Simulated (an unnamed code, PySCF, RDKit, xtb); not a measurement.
**Which structure has the formula LiOH?**

Given the formula LiOH and nothing else, which arrangement of the atoms is the most stable in the gas at 1000 K, and what are its properties?

Plan: many cheap relaxations first (GFN2-xTB), then density-functional screening, relaxation at r2SCAN-D4/def2-TZVP, vibrations and a final energy. The numbers are computed, not measured.

3 further runs of the same task are left out: 3 set aside as unsound or not needed.

## 1. Candidates

All bonding patterns within simple valence rules are listed by program: one Lewis structure each, at most two rings and one unusual centre or charged pair. O–O, O–halogen and N–halogen bonds and N–N–N chains are not drawn. That gives 1 candidate.

```csv
label,SMILES,spin
c126,[Li][OH],singlet
```

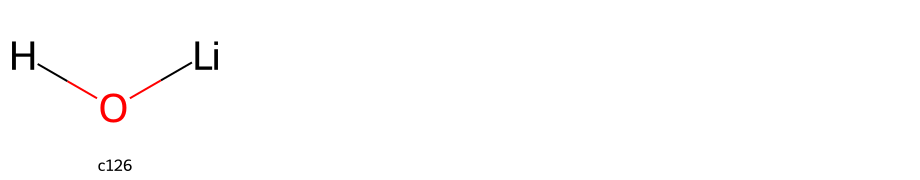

Structural formulas of the candidates.

Candidates are built by distance geometry, with a force field where one applies, in up to four conformers (letters a to d). 2 starts with atoms placed at random are added, to find patterns that the rules miss.

## 2. First filter: tight binding

All 3 starts are relaxed the same way. One of them, c803 (atoms placed at random), in full:

Input file start.xyz:

```xyz
3
c803
Li     0.496520     0.962600     1.064560
O      0.683860     0.176420    -1.472370
H     -0.360150     0.684820    -0.165300
```

Launch:

```bash
$ xtb start.xyz --gfn 2 --opt
```

Output, cut to the lines that bear on the results:

```text
* xtb version 6.7.1
[...]
          :  # basis functions                   9          :
[...]
          :  # electrons                         8          :
[...]
          :  Hamiltonian                  GFN2-xTB          :
[...]
          :  net charge                          0          :
          :  unpaired electrons                  0          :
[...]
   *** convergence criteria satisfied after 11 iterations ***
[...]
   *** GEOMETRY OPTIMIZATION CONVERGED AFTER 20 ITERATIONS ***
[...]
   *** convergence criteria satisfied after 3 iterations ***
[...]
         ::                     SUMMARY                     ::
         :::::::::::::::::::::::::::::::::::::::::::::::::::::
         :: total energy              -4.868209189584 Eh    ::
         :: gradient norm              0.001068497385 Eh/a0 ::
         :: HOMO-LUMO gap              4.110263160588 eV    ::
         ::.................................................::
         :: SCC energy                -4.904906610372 Eh    ::
         :: -> isotropic ES            0.092540737507 Eh    ::
         :: -> anisotropic ES          0.000895902078 Eh    ::
         :: -> anisotropic XC         -0.002390025871 Eh    ::
         :: -> dispersion             -0.000332917651 Eh    ::
         :: repulsion energy           0.036697420787 Eh    ::
         :: add. restraining           0.000000000000 Eh    ::
         :: total charge               0.000000000000 e     ::
         :::::::::::::::::::::::::::::::::::::::::::::::::::::
[...]
         4        2.0000           -0.3555785              -9.6758 (HOMO)
         5                         -0.2045292              -5.5655 (LUMO)
[...]
     #   Z          covCN         q      C6AA      α(0)
     1   3 Li       0.670     0.526    56.960    25.734
     2   8 O        1.469    -0.782    30.159     7.403
     3   1 H        0.814     0.255     0.871     1.465
[...]
     #   Z sym  total        # sym  WBO       # sym  WBO       # sym  WBO
 ---------------------------------------------------------------------------
     1   3 Li   0.878 --     2 O    0.859
     2   8 O    1.775 --     3 H    0.916     1 Li   0.859
     3   1 H    0.935 --     2 O    0.916
 ---------------------------------------------------------------------------
[...]
molecular dipole:
                 x           y           z       tot (Debye)
 q only:        0.578       0.199       0.867
   full:        0.785       0.269       1.174       3.653
molecular quadrupole (traceless):
[...]
          | TOTAL ENERGY               -4.868209189584 Eh   |
          | GRADIENT NORM               0.001068497385 Eh/α |
          | HOMO-LUMO GAP               4.110263160588 eV   |
           -------------------------------------------------
[...]
```

## 3. The minima found

3 of the 3 relaxations converged; 2 ended on a minimum already found. 1 distinct structure remains:

```csv
label,start,SMILES after,spin,energy (kcal/mol)
c553,random and drawn,[Li][OH],singlet,0.0
```

## 4. Single points on the low minima

A choice of the minima (the low ones first, few conformers of a pattern, up to a cap) and the lowest that fell apart get a single point at r2SCAN-D4/def2-SVP on the tight-binding geometry, and one at HF/STO-3G for comparison. The lowest singlets are also tried as triplets at the same geometry (label ending in t). The first, c553:

Input file input.yaml:

```yaml
crystal:
  periodic: [false, false, false]
  atoms:
    - {symbol: Li, position_ang: [-1.150643, -0.233060, -1.256573]}
    - {symbol: O, position_ang: [-0.407623, -0.276015, 0.073910]}
    - {symbol: H, position_ang: [0.054586, -0.303065, 0.902053]}
basis:
  gaussian: {orbitals: def2-SVP}
hamiltonian: {xc: r2scan, dispersion: d4}
scf: {lower_state_search: off}
```

Launch:

```bash
$ dft run input.yaml --threads 1 --pin off --max-ram 2610MiB --events-out events.jsonl --progress --plain --runs-dir runs
```

Output:

```text
Warning: RAYON_NUM_THREADS=1 ignored (pool sized by the plan → 1); use --threads N
Functional definition: r2SCAN
  name "r2SCAN"
  parameter k0 = 0.174
  parameter k1 = 0.065
  parameter a1 = 4.9479
  exchange = r2scan_x(k0 = k0, k1 = k1, a1 = a1)
  correlation = r2scan_c
these checks for a lower state are left out or cut short: stability, starts, cluster_reference, orbital_swaps, neighbouring_geometries, increment
337 factors; their error is unknown
mean field evaluation 1: about -2257.3833 eV, gradient 6.7e1 eV
mean field evaluation 2: about -2157.9777 eV, gradient 1.6e2 eV
mean field evaluation 4: about -2265.5777 eV, gradient 4.5e0 eV
mean field evaluation 8: about -2265.5979 eV, gradient 1.8e-2 eV
mean field -2265.59786719 eV, -83.2591859418 hartree, gradient 2.4e-6 eV, S^2 0.000000; 0 other end points of the search recorded, 0 dependent functions left out
reference -2265.59788636 eV, -83.2591866465 hartree; 6, 6 occupied and 22, 22 virtual orbitals, 337 factors
Total energy: -2265.60075909 eV, -83.2592922173 hartree
Checks for a lower state left out: stability, starts, cluster_reference, orbital_swaps, neighbouring_geometries, increment
```

Wall time 1.5 s (1 thread of AMD EPYC (Zen 3), shared host).

Relative energies in kcal/mol, each column from its lowest structure that stays in one piece:

```csv
label,SMILES,spin,GFN2-xTB,HF/STO-3G,r2SCAN-D4/def2-SVP
c553,[Li][OH],singlet,0.0,0.0,0.0
c553t,[Li][OH],triplet,–,–,105.7
```

## 5. Refinement at r2SCAN-D4/def2-TZVP

2 candidates are relaxed at r2SCAN-D4/def2-TZVP (chosen among the lowest in one piece, with other spins of them). The first, c553:

Changes to input.yaml since step 4:

```diff
@@ -7,4 +7,10 @@
 basis:
-  gaussian: {orbitals: def2-SVP}
-hamiltonian: {xc: r2scan, dispersion: d4}
-scf: {lower_state_search: off}
+  gaussian:
+    orbitals: def2-TZVP
+hamiltonian:
+  xc: r2scan
+  dispersion: d4
+scf:
+  lower_state_search: off
+relax:
+  f_tol: 0.003
```

Launch:

```bash
$ dft run input.yaml --threads 1 --pin off --max-ram 2610MiB --events-out events.jsonl --progress --plain --runs-dir runs
```

Output, cut to the lines that bear on the results:

```text
Warning: RAYON_NUM_THREADS=1 ignored (pool sized by the plan → 1); use --threads N
[...]
[... 2 set-up lines as earlier in the session ...]
[...]
324 factors; their error is unknown
[...]
mean field -2268.46976641 eV, -83.3647262914 hartree, gradient 7.1e-6 eV, S^2 0.000000; 0 other end points of the search recorded, 0 dependent functions left out
[...]
reference -2268.46977694 eV, -83.3647266784 hartree; 6, 6 occupied and 45, 45 virtual orbitals, 324 factors
relax step   1: F+E_penalty+E_count = -2268.47263913 eV  Δ(F+E_penalty+E_count) = +0.000e0 eV  max|allowed force component| = 9.341e-1 eV/Å  Δτ_max = 0.0000 Å  (15 SCF iters, accepted)
[...]
relax step   4: F+E_penalty+E_count = -2268.50101787 eV  Δ(F+E_penalty+E_count) = -6.536e-5 eV  max|allowed force component| = 4.957e-3 eV/Å  Δτ_max = 0.0018 Å  (21 SCF iters, accepted)
[...]
relax step   5: F+E_penalty+E_count = -2268.50101815 eV  Δ(F+E_penalty+E_count) = -2.715e-7 eV  max|allowed force component| = 2.966e-5 eV/Å  Δτ_max = 0.0001 Å  (10 SCF iters, accepted)
Total energy: -2268.50102862 eV, -83.3658751566 hartree
Atom 0 at    -1.168918    -0.231950    -1.289377 Å, force    -0.000002    -0.000000    -0.000004 eV/Å
Atom 1 at    -0.399098    -0.276643     0.089378 Å, force    -0.000014     0.000002    -0.000026 eV/Å
Atom 2 at     0.064336    -0.303547     0.919390 Å, force     0.000016    -0.000001     0.000030 eV/Å
Dipole moment:    -0.435338     0.025275    -0.779696 e Å
Checks for a lower state left out: stability, starts, cluster_reference, orbital_swaps, neighbouring_geometries, increment
```

Wall time 9.6 s (1 thread of AMD EPYC (Zen 3), shared host).

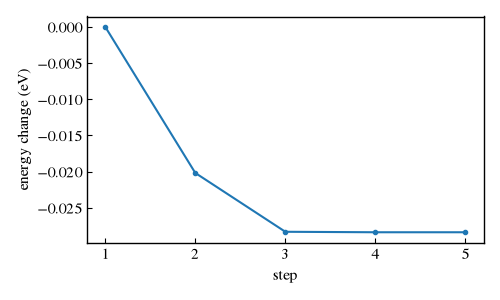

Energy along the run, all evaluated steps.

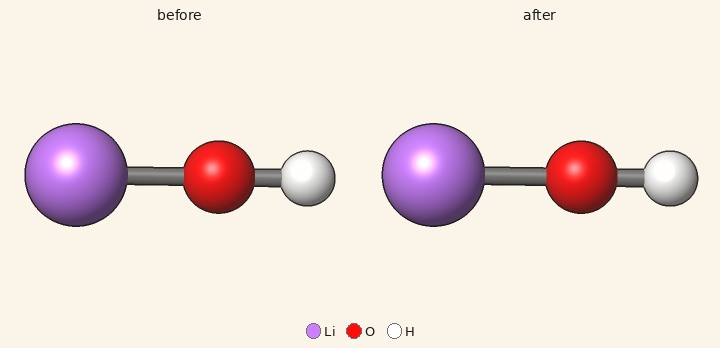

Before and after, at one scale.

After the run. Bond lengths: Li1–O2 1.580 Å, O2–H3 0.951 Å. Angles: Li1–O2–H3 180.0°.

## 6. After refinement

```csv
label,spin,r2SCAN-D4/def2-SVP (kcal/mol),"r2SCAN-D4/def2-TZVP, relaxed (kcal/mol)",time
c553,singlet,0.0,0.0,9.6 s
c553t,triplet,105.7,91.9,4.6 min
```

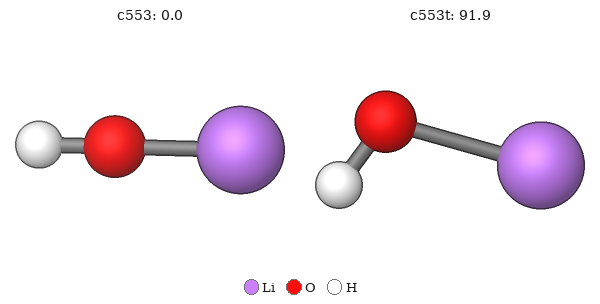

The relaxed structures, with energies at r2SCAN-D4/def2-TZVP in kcal/mol.

## 7. Are they minima? Harmonic frequencies

The lowest few in one piece go on as finalists. Harmonic vibrations at r2SCAN-D4/def2-TZVP test each finalist and give the zero-point energy and the thermal terms. The first, c553:

Input file input.yaml:

```yaml
crystal:
  periodic: [false, false, false]
  atoms:
    - {symbol: Li, position_ang: [0.000000, 0.000000, -1.370164]}
    - {symbol: O, position_ang: [0.000000, 0.000000, 0.209578]}
    - {symbol: H, position_ang: [0.000000, 0.000000, 1.160586]}
basis:
  gaussian: {orbitals: def2-TZVP}
scf: {lower_state_search: "off"}
phonons: {}
hamiltonian: {xc: r2scan, dispersion: d4}
```

Launch:

```bash
$ dft run input.yaml --threads 1 --pin off --max-ram 2610MiB --events-out events.jsonl --progress --plain --runs-dir runs
```

Output, cut to the lines that bear on the results:

```text
Warning: RAYON_NUM_THREADS=1 ignored (pool sized by the plan → 1); use --threads N
[... 2 set-up lines as earlier in the session ...]
[...]
324 factors; their error is unknown
[...]
mean field -2268.49812923 eV, -83.3657686059 hartree, gradient 9.4e-7 eV, S^2 0.000000; 0 other end points of the search recorded, 0 dependent functions left out
[...]
reference -2268.49813971 eV, -83.3657689909 hartree; 6, 6 occupied and 45, 45 virtual orbitals, 324 factors
[...]
324 factors; their error is unknown
mean field -2268.49812873 eV, -83.3657685875 hartree, gradient 2.1e-6 eV, S^2 0.000000; 0 other end points of the search recorded, 0 dependent functions left out
[...]
reference -2268.49813920 eV, -83.3657689724 hartree; 6, 6 occupied and 45, 45 virtual orbitals, 324 factors
[...]
324 factors; their error is unknown
[...]
reference -2268.49796486 eV, -83.3657625656 hartree; 6, 6 occupied and 45, 45 virtual orbitals, 324 factors
[...]
324 factors; their error is unknown
mean field -2268.49795713 eV, -83.3657622814 hartree, gradient 1.1e-6 eV, S^2 0.000000; 0 other end points of the search recorded, 0 dependent functions left out
[...]
reference -2268.49796760 eV, -83.3657626663 hartree; 6, 6 occupied and 45, 45 virtual orbitals, 324 factors
Total energy: -2268.50102862 eV, -83.3658751566 hartree
Atom 0 at     0.000000     0.000000    -1.370164 Å, force     0.000000     0.000000    -0.000009 eV/Å
Atom 1 at     0.000000     0.000000     0.209578 Å, force    -0.000000    -0.000000     0.000012 eV/Å
Atom 2 at     0.000000     0.000000     1.160586 Å, force     0.000000     0.000000    -0.000003 eV/Å
Dipole moment:     0.000000     0.000000    -0.893355 e Å
Vibrations: 381.27 381.27 962.41 3991.91 cm⁻¹, zero-point energy 0.354400 eV
Checks for a lower state left out: stability, starts, cluster_reference, orbital_swaps, neighbouring_geometries, increment
```

Wall time 33 s (1 thread of AMD EPYC (Zen 3), shared host).

## 8. Zero-point energy and free-energy terms

At 1000 K and 1 atm, ideal gas, rigid rotor and harmonic oscillator:

```csv
label,SMILES,spin,point group,lowest mode (cm⁻¹),zero-point (kcal/mol),G − E (kcal/mol)
c553,[Li][OH],singlet,C∞v,381,8.2,-45.0
c553t,[Li][OH],triplet,Cs,325,5.9,-54.7
```

## 9. Last filter: a higher level

Each finalist gets a single point at CCSD(T)/def2-QZVPP.

c553, CCSD(T)/def2-QZVPP:

Changes to input.yaml since step 7:

```diff
@@ -7,5 +7,4 @@
 basis:
-  gaussian: {orbitals: def2-TZVP}
-scf: {lower_state_search: "off"}
-phonons: {}
-hamiltonian: {xc: r2scan, dispersion: d4}
+  gaussian: {orbitals: def2-QZVPP.json}
+magnetization: {spin_polarized: false}
+correlation: {method: ccsd_t, frozen_orbitals: {O: 1, Li: 0, H: 0}}
```

The basis set def2-QZVPP is read from a file made from the Basis Set Exchange's data (not shown).

Launch:

```bash
$ dft run input.yaml --threads 1 --pin off --max-ram 2610MiB --events-out events.jsonl --progress --plain --runs-dir runs
```

Output, cut to the lines that bear on the results:

```text
Warning: RAYON_NUM_THREADS=1 ignored (pool sized by the plan → 1); use --threads N
Functional definition: HF
  name "HF"
[...]
736 factors; integrals over basis functions are off by at most 1.2e-3 eV
[...]
mean field -2257.42776552 eV, -82.9589402434 hartree, gradient 6.5e-7 eV, S^2 0.000000; 0 other end points of the search recorded, 0 dependent functions left out
1 core orbitals not correlated: weight in the atoms' cores, before any rotation towards them, 1.000 or more for the frozen orbitals, at most 0.000 for the correlated occupied ones
reference -2257.42776552 eV, -82.9589402434 hartree; 5, 5 occupied and 116, 116 virtual orbitals, 736 factors
second order -8.81078154 eV of doubles, -0.00000000 eV of singles
cycle   1  -8.63518152 eV  change    1.8e-1 eV  update   6.6e-2
[...]
cycle  10  -8.85695986 eV  change   -3.1e-6 eV  update   5.7e-6
perturbative correction -0.29605490 eV, -0.0108798168 hartree
Total energy: -2266.58078028 eV, -83.2953073316 hartree
```

Run time: 12 s. Hardware: 1 thread of AMD EPYC (Zen 3), shared host; peak memory 0.44 GiB.

## 10. c553t at CCSD(T)/def2-QZVPP

Input file input.yaml:

```yaml
basis:
  gaussian:
    orbitals: def2-QZVPP.json
crystal:
  periodic: [false, false, false]
  atoms:
    - {symbol: Li, position_ang: [-1.213919, -0.204169, -1.407608]}
    - {symbol: O, position_ang: [-0.042103, 0.040082, 0.224183]}
    - {symbol: H, position_ang: [-0.247657, -0.648053, 0.902815]}
magnetization:
  spin_polarized: true
  initial_magnetization: 2
correlation:
  method: ccsd_t
  frozen_orbitals: {O: 1, Li: 0, H: 0}
scf:
  omitted_lower_state_checks: [cluster_reference]
```

The basis set def2-QZVPP is read from a file made from the Basis Set Exchange's data (not shown).

Launch:

```bash
$ dft run input.yaml --threads 1 --pin off --max-ram 2610MiB --events-out events.jsonl --progress --plain --runs-dir runs
```

Output, cut to the lines that bear on the results:

```text
Warning: RAYON_NUM_THREADS=1 ignored (pool sized by the plan → 1); use --threads N
[... 2 set-up lines as earlier in the session ...]
[...]
734 factors; integrals over basis functions are off by at most 9.8e-4 eV
[...]
mean field -2254.90564766 eV, -82.8662541217 hartree, gradient 3.5e-6 eV, S^2 2.006957; 12 other end points of the search recorded, 0 dependent functions left out
1 core orbitals not correlated: weight in the atoms' cores, before any rotation towards them, 1.000 or more for the frozen orbitals, at most 0.000 for the correlated occupied ones
reference -2254.90564766 eV, -82.8662541217 hartree; 6, 4 occupied and 115, 117 virtual orbitals, 734 factors
second order -6.81370599 eV of doubles, -0.00000000 eV of singles
cycle   1  -7.11659217 eV  change   -3.0e-1 eV  update   4.2e-2
[...]
cycle  12  -7.28105347 eV  change    6.9e-6 eV  update   1.0e-5
perturbative correction -0.18142437 eV, -0.0066672227 hartree
Total energy: -2262.36812551 eV, -83.1404951244 hartree
Checks for a lower state left out: cluster_reference
```

It took 48 s on 1 thread of AMD EPYC (Zen 3), shared host; peak memory 0.84 GiB.

## 11. Free energies and the winner

Energies in kcal/mol from c553; G adds the thermal terms to the CCSD(T)/def2-QZVPP energy. The columns left of the relaxed level are at the tight-binding geometries.

```csv
label,SMILES,spin,r2SCAN-D4/def2-SVP,r2SCAN-D4/def2-TZVP,HF/def2-QZVPP,MP2/def2-QZVPP,CCSD(T)/def2-QZVPP,G,share at equilibrium,T1
c553,[Li][OH],singlet,0.0,0.0,0.0,0.0,0.0,0.0,100.0 %,0.012
c553t,[Li][OH],triplet,105.7,91.9,58.2,104.2,97.1,87.4,< 0.1 %,0.017
```

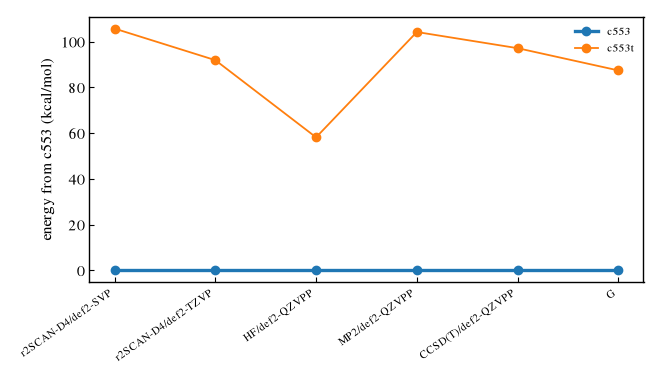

The finalists at each level, measured from c553.

Lowest found: c553, `[Li][OH]`, a singlet of point group C∞v. Bond lengths: Li1–O2 1.580 Å, O2–H3 0.951 Å. Angles: Li1–O2–H3 180.0°.

```xyz
3

Li    0.0000    0.0000   -1.3702
O     0.0000    0.0000    0.2096
H     0.0000    0.0000    1.1606
```

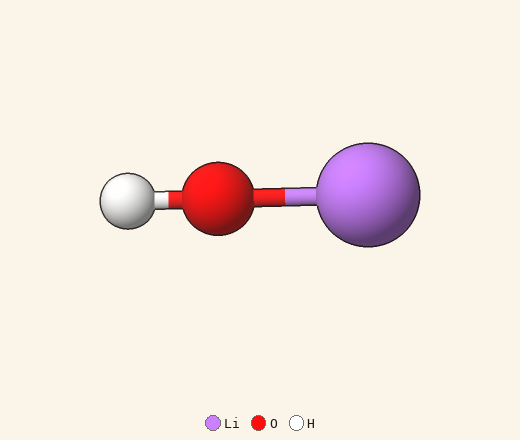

The lowest structure found, seen from a chosen angle (lithium purple, oxygen red, hydrogen white).

## 12. Density, orbitals and dipole (PBE0/def2-TZVPD)

Input file input.yaml:

```yaml
crystal:
  periodic: [false, false, false]
  atoms:
    - {symbol: Li, position_ang: [0.000000, 0.000000, -1.370164]}
    - {symbol: O, position_ang: [0.000000, 0.000000, 0.209578]}
    - {symbol: H, position_ang: [0.000000, 0.000000, 1.160586]}
basis:
  gaussian: {orbitals: def2-TZVPD}
hamiltonian: {xc: pbe0}
output: {forces: true, orbitals: {seedname: orbitals}}
```

Launch:

```bash
$ dft run input.yaml --threads 1 --pin off --max-ram 2610MiB --events-out events.jsonl --progress --plain --runs-dir runs
```

Output, cut to the lines that bear on the results:

```text
Warning: RAYON_NUM_THREADS=1 ignored (pool sized by the plan → 1); use --threads N
Functional definition: PBE0
  name "PBE0"
[...]
400 factors; their error is unknown
[...]
mean field -2266.97970686 eV, -83.3099676132 hartree, gradient 5.7e-5 eV, S^2 0.000000; 0 other end points of the search recorded, 0 dependent functions left out
[...]
reference -2266.97973502 eV, -83.3099686480 hartree; 6, 6 occupied and 60, 60 virtual orbitals, 400 factors
Total energy: -2266.97973502 eV, -83.3099686480 hartree
Atom 0 at     0.000000     0.000000    -1.370164 Å, force    -0.000000     0.000000     0.016744 eV/Å
Atom 1 at     0.000000     0.000000     0.209578 Å, force     0.000000    -0.000000     0.097982 eV/Å
Atom 2 at     0.000000     0.000000     1.160586 Å, force    -0.000000     0.000000    -0.114726 eV/Å
Dipole moment:    -0.000000     0.000000    -0.936595 e Å
```

Run time: 1.9 s. Hardware: 1 thread of AMD EPYC (Zen 3), shared host.

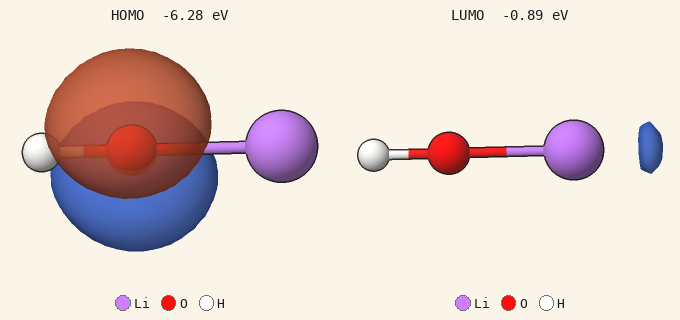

Frontier orbitals of this run, surfaces at ±0.2 Å^-3/2.

## 13. Frequencies after a tight-binding relaxation (GFN2-xTB)

Input file start.xyz:

```xyz
3
c553
Li     0.000000     0.000000    -1.370164
O      0.000000     0.000000     0.209578
H      0.000000     0.000000     1.160586
```

Launch:

```bash
$ xtb start.xyz --gfn 2 --ohess tight
```

Output, cut to the lines that bear on the results:

```text
* xtb version 6.7.1
[...]
          :  # basis functions                   9          :
[...]
          :  # electrons                         8          :
[...]
          :  Hamiltonian                  GFN2-xTB          :
[...]
          :  net charge                          0          :
          :  unpaired electrons                  0          :
[...]
   *** convergence criteria satisfied after 10 iterations ***
[...]
   *** GEOMETRY OPTIMIZATION CONVERGED AFTER 6 ITERATIONS ***
[...]
   *** convergence criteria satisfied after 3 iterations ***
[...]
         ::                     SUMMARY                     ::
         :::::::::::::::::::::::::::::::::::::::::::::::::::::
         :: total energy              -4.868210149349 Eh    ::
         :: gradient norm              0.000007926694 Eh/a0 ::
         :: HOMO-LUMO gap              4.115976864102 eV    ::
         ::.................................................::
         :: SCC energy                -4.904950173671 Eh    ::
         :: -> isotropic ES            0.092495628742 Eh    ::
         :: -> anisotropic ES          0.000894738453 Eh    ::
         :: -> anisotropic XC         -0.002384607547 Eh    ::
         :: -> dispersion             -0.000332879287 Eh    ::
         :: repulsion energy           0.036740024323 Eh    ::
         :: add. restraining           0.000000000000 Eh    ::
         :: total charge               0.000000000000 e     ::
         :::::::::::::::::::::::::::::::::::::::::::::::::::::
[...]
         4        2.0000           -0.3556657              -9.6782 (HOMO)
         5                         -0.2044064              -5.5622 (LUMO)
[...]
     #   Z          covCN         q      C6AA      α(0)
     1   3 Li       0.670     0.526    56.939    25.728
     2   8 O        1.469    -0.782    30.157     7.402
     3   1 H        0.814     0.255     0.871     1.465
[...]
molecular dipole:
                 x           y           z       tot (Debye)
 q only:       -0.000      -0.000      -1.059
   full:       -0.000      -0.000      -1.435       3.649
molecular quadrupole (traceless):
[...]
          | TOTAL ENERGY               -4.868210149349 Eh   |
          | TOTAL ENTHALPY             -4.851599281735 Eh   |
          | TOTAL FREE ENERGY          -4.875088804014 Eh   |
          | GRADIENT NORM               0.000007915812 Eh/α |
[...]
```

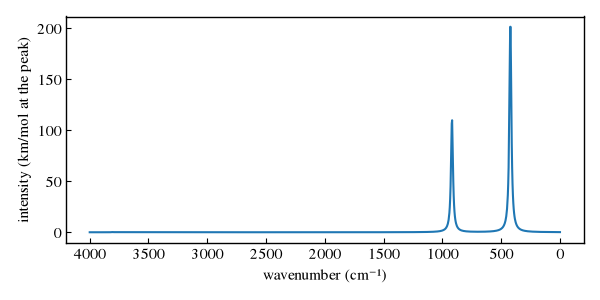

Harmonic infrared spectrum, unscaled, lines broadened by 10 cm⁻¹.

[end of part 1 of 2]
